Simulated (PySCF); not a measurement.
# SiH3 (silyl radical): levels of theory compared

We compute a comparison of 6 runs (UHF/STO-3G, U-revPBE/cc-pVTZ, U-wB97X/cc-pVTZ, UM06-2X/cc-pVTZ, UPBE0/cc-pVTZ, USVWN5/cc-pVTZ) of SiH3 (silyl radical). 

The results are computed with PySCF 2.14.0.

1 further run of the same task is left out (set aside as unsound or not needed). Runs told in other sessions of the task aren't counted.

**What is known from experiment.**

The silyl radical is a pyramid of $C_{3v}$ symmetry with three Si–H bonds and an unpaired electron in a silicon orbital of mixed 3s and 3p character; the values below are compiled ones from reference works. The 3p part of that orbital appears in ESR of the radical isolated in krypton, where the $^{29}\mathrm{Si}$ anisotropic coupling constant $B$ has a magnitude of $24$ G [5]. The isotropic $^{1}\mathrm{H}$ coupling of the matrix-trapped radical is $8.1$ G [6]. In krypton the radical rotates, and the observed $g_\perp = 2.005$ and $g_\parallel = 2.007$ [5] are motional averages, not the principal values of a fixed molecule.

The pyramid inverts through a planar form, and its umbrella mode $\nu_2$ ($A_1$) lies at $727.9\ \mathrm{cm^{-1}}$ in the gas [4]. This is an anharmonic interval in a double-well potential, so a harmonic frequency computed at the pyramidal minimum should lie above it.

For the energy of the bonds, the enthalpy of formation of the gas at $298$ K is given as $205.4 \pm 13$ kJ/mol [1] and as $200.4 \pm 2.5$ kJ/mol [2], which agree within their uncertainties. The $\mathrm{H_2Si{-}H}$ dissociation energy is listed as $268$ kJ/mol [3], which is low against the usual value of about $290$ kJ/mol and is doubtful as a benchmark. Adding an electron to the half-filled orbital releases $1.406$ eV, the electron affinity [3].

Sources

[1] a printed reference work, on heats of formation of free radicals
[2] a printed reference work, on enthalpies of formation of free radicals
[3] a printed reference work, on structure and properties of AH3 type molecules
[4] a printed reference work, on vibrational frequencies of pyramidal XH3 molecules
[5] a printed reference work, on ESR of matrix-isolated Group IV hydride radicals
[6] a printed reference work, on EPR hyperfine couplings of small inorganic radicals

The runs below aren't set against these values.

## (1) The system as given

SiH3: 4 atoms, total charge 0, spin state doublet. As SMILES, `[SiH3]`. The Si1–H3 distance was set to 1.883 Å, away from the relaxed value.

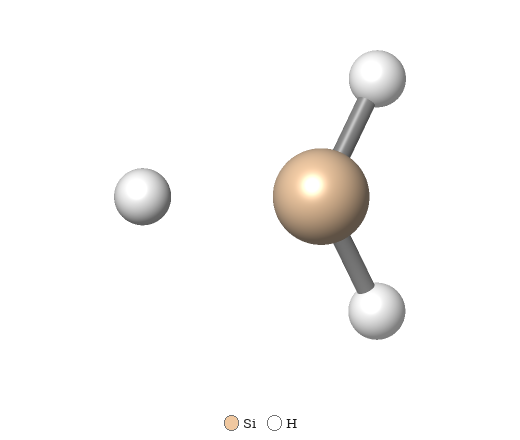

The structure, seen from a chosen angle (silicon light orange, hydrogen white).

## (2) A single-point energy at UHF/STO-3G (run 1)

input.py reads:

```python
from pyscf import gto

mol = gto.M(
    atom=[
    ('Si', (0.327028, 0.395949, -0.162639)),
    ('H', (0.707578, 1.076629, 1.058091)),
    ('H', (-0.194960, -1.401590, 0.043390)),
    ('H', (-0.478242, 1.173559, -1.081489)),
],
    basis='sto-3g',
    max_memory=1860,
    charge=0,
    spin=1,
    verbose=3,
)

mf = mol.UHF()
mf.conv_tol = 1e-10
mf.kernel()
if not mf.converged:
    mf = mf.newton().run(mf.mo_coeff, mf.mo_occ)

etot = mf.e_tot
print('E(%s) = %.9f' % ('HF', etot))
```

The run is started by

```sh
$ OMP_NUM_THREADS=1 python input.py
```

What it wrote:

```text
converged SCF energy = -287.200665639746  <S^2> = 0.76832605  2S+1 = 2.0182428
E(HF) = -287.200665640
```

Wall time 1.1 s (1 thread of AMD EPYC 7R43 (Zen 3), shared host); peak memory 0.12 GiB.

## (3) A single-point energy at U-revPBE/cc-pVTZ (run 2)

run.py reads:

```python
from pyscf import gto, dft

mol = gto.Mole()
mol.atom = [
    ('Si', (0.327028, 0.395949, -0.162639)),
    ('H', (0.707578, 1.076629, 1.058091)),
    ('H', (-0.194960, -1.401590, 0.043390)),
    ('H', (-0.478242, 1.173559, -1.081489)),
]
mol.spin = 1
mol.basis = 'cc-pvtz'
mol.max_memory = 1860
mol.verbose = 3
mol.build()

ks = dft.UKS(mol)
ks.xc = 'revpbe'
ks.grids.level = 5
ks.conv_tol = 1e-10
ks.kernel()
if not ks.converged:
    ks = ks.newton().run(ks.mo_coeff, ks.mo_occ)

e_final = ks.e_tot
print('E(%s) = %.9f' % ('REVPBE', e_final))
```

The run is started by

```sh
$ OMP_NUM_THREADS=1 python run.py
```

What it wrote:

```text
converged SCF energy = -291.149544303154  <S^2> = 0.75425266  2S+1 = 2.0042481
E(REVPBE) = -291.149544303
```

Run time: 9.3 s. Hardware: 1 thread of AMD EPYC 7R43 (Zen 3), shared host; peak memory 0.36 GiB.

Runs 3 to 5 aren't shown in full; the table further down has their settings and results.

## (4) A single-point energy at USVWN5/cc-pVTZ (run 6)

input.xyz reads:

```xyz
4
H3Si
Si     0.327028     0.395949    -0.162639
H      0.707578     1.076629     1.058091
H     -0.194960    -1.401590     0.043390
H     -0.478242     1.173559    -1.081489
```

run.py reads:

```python
from pyscf import gto, dft

system = gto.Mole()
system.atom = 'input.xyz'
system.charge = 0
system.basis = 'cc-pvtz'
system.verbose = 3
system.max_memory = 1860
system.spin = 1
system.build()

mf = dft.UKS(system)
mf.xc = 'svwn'
mf.grids.level = 5
mf.conv_tol = 1e-10
mf.kernel()
if not mf.converged:
    mf = mf.newton().run(mf.mo_coeff, mf.mo_occ)

energy = mf.e_tot
print(f'total energy: {energy:.8f} hartree')
```

The run is started by

```sh
$ OMP_NUM_THREADS=1 python run.py
```

What it wrote:

```text
converged SCF energy = -290.007232140876  <S^2> = 0.75205316  2S+1 = 2.0020521
total energy: -290.00723214 hartree
```

Wall time 6 s (1 thread of AMD EPYC 7R43 (Zen 3), shared host); peak memory 0.26 GiB.

## (5) All runs side by side

```csv
run,level,integration grid,energy (Eh),dipole moment (D),HOMO energy (eV),LUMO energy (eV),wall time
1,UHF/STO-3G,–,-287.200666,0.51,-5.94,6.99,1.1 s
2,U-revPBE/cc-pVTZ,5,-291.149544,0.56,-5.10,-3.18,9.3 s
3,U-wB97X/cc-pVTZ,5,-291.194188,0.64,-8.29,-1.05,14 s
4,UM06-2X/cc-pVTZ,5,-291.173298,0.58,-6.89,-2.29,20 s
5,UPBE0/cc-pVTZ,5,-291.078149,0.57,-6.16,-2.38,9.9 s
6,USVWN5/cc-pVTZ,5,-290.007232,0.47,-5.04,-3.77,6 s
```

## (6) Outcome

| quantity | value |
| --- | --- |
| run 6: total energy | -290.00723 Eh |
| run 6: dipole moment | 0.47 D |
| run 6: HOMO energy (highest over α and β) | -5.04 eV |
| run 6: LUMO energy (lowest over α and β) | -3.77 eV |
| run 6: ⟨S²⟩ | 0.752 |

**Reading.** The dipole moment (its size) runs from 0.47 D (USVWN5/cc-pVTZ) to 0.64 D (U-wB97X/cc-pVTZ). Totals of different functionals can't be ranked against each other. In run 1 the basis is minimal, so the values are rough. All runs together took 60 s, the longest 20 s.
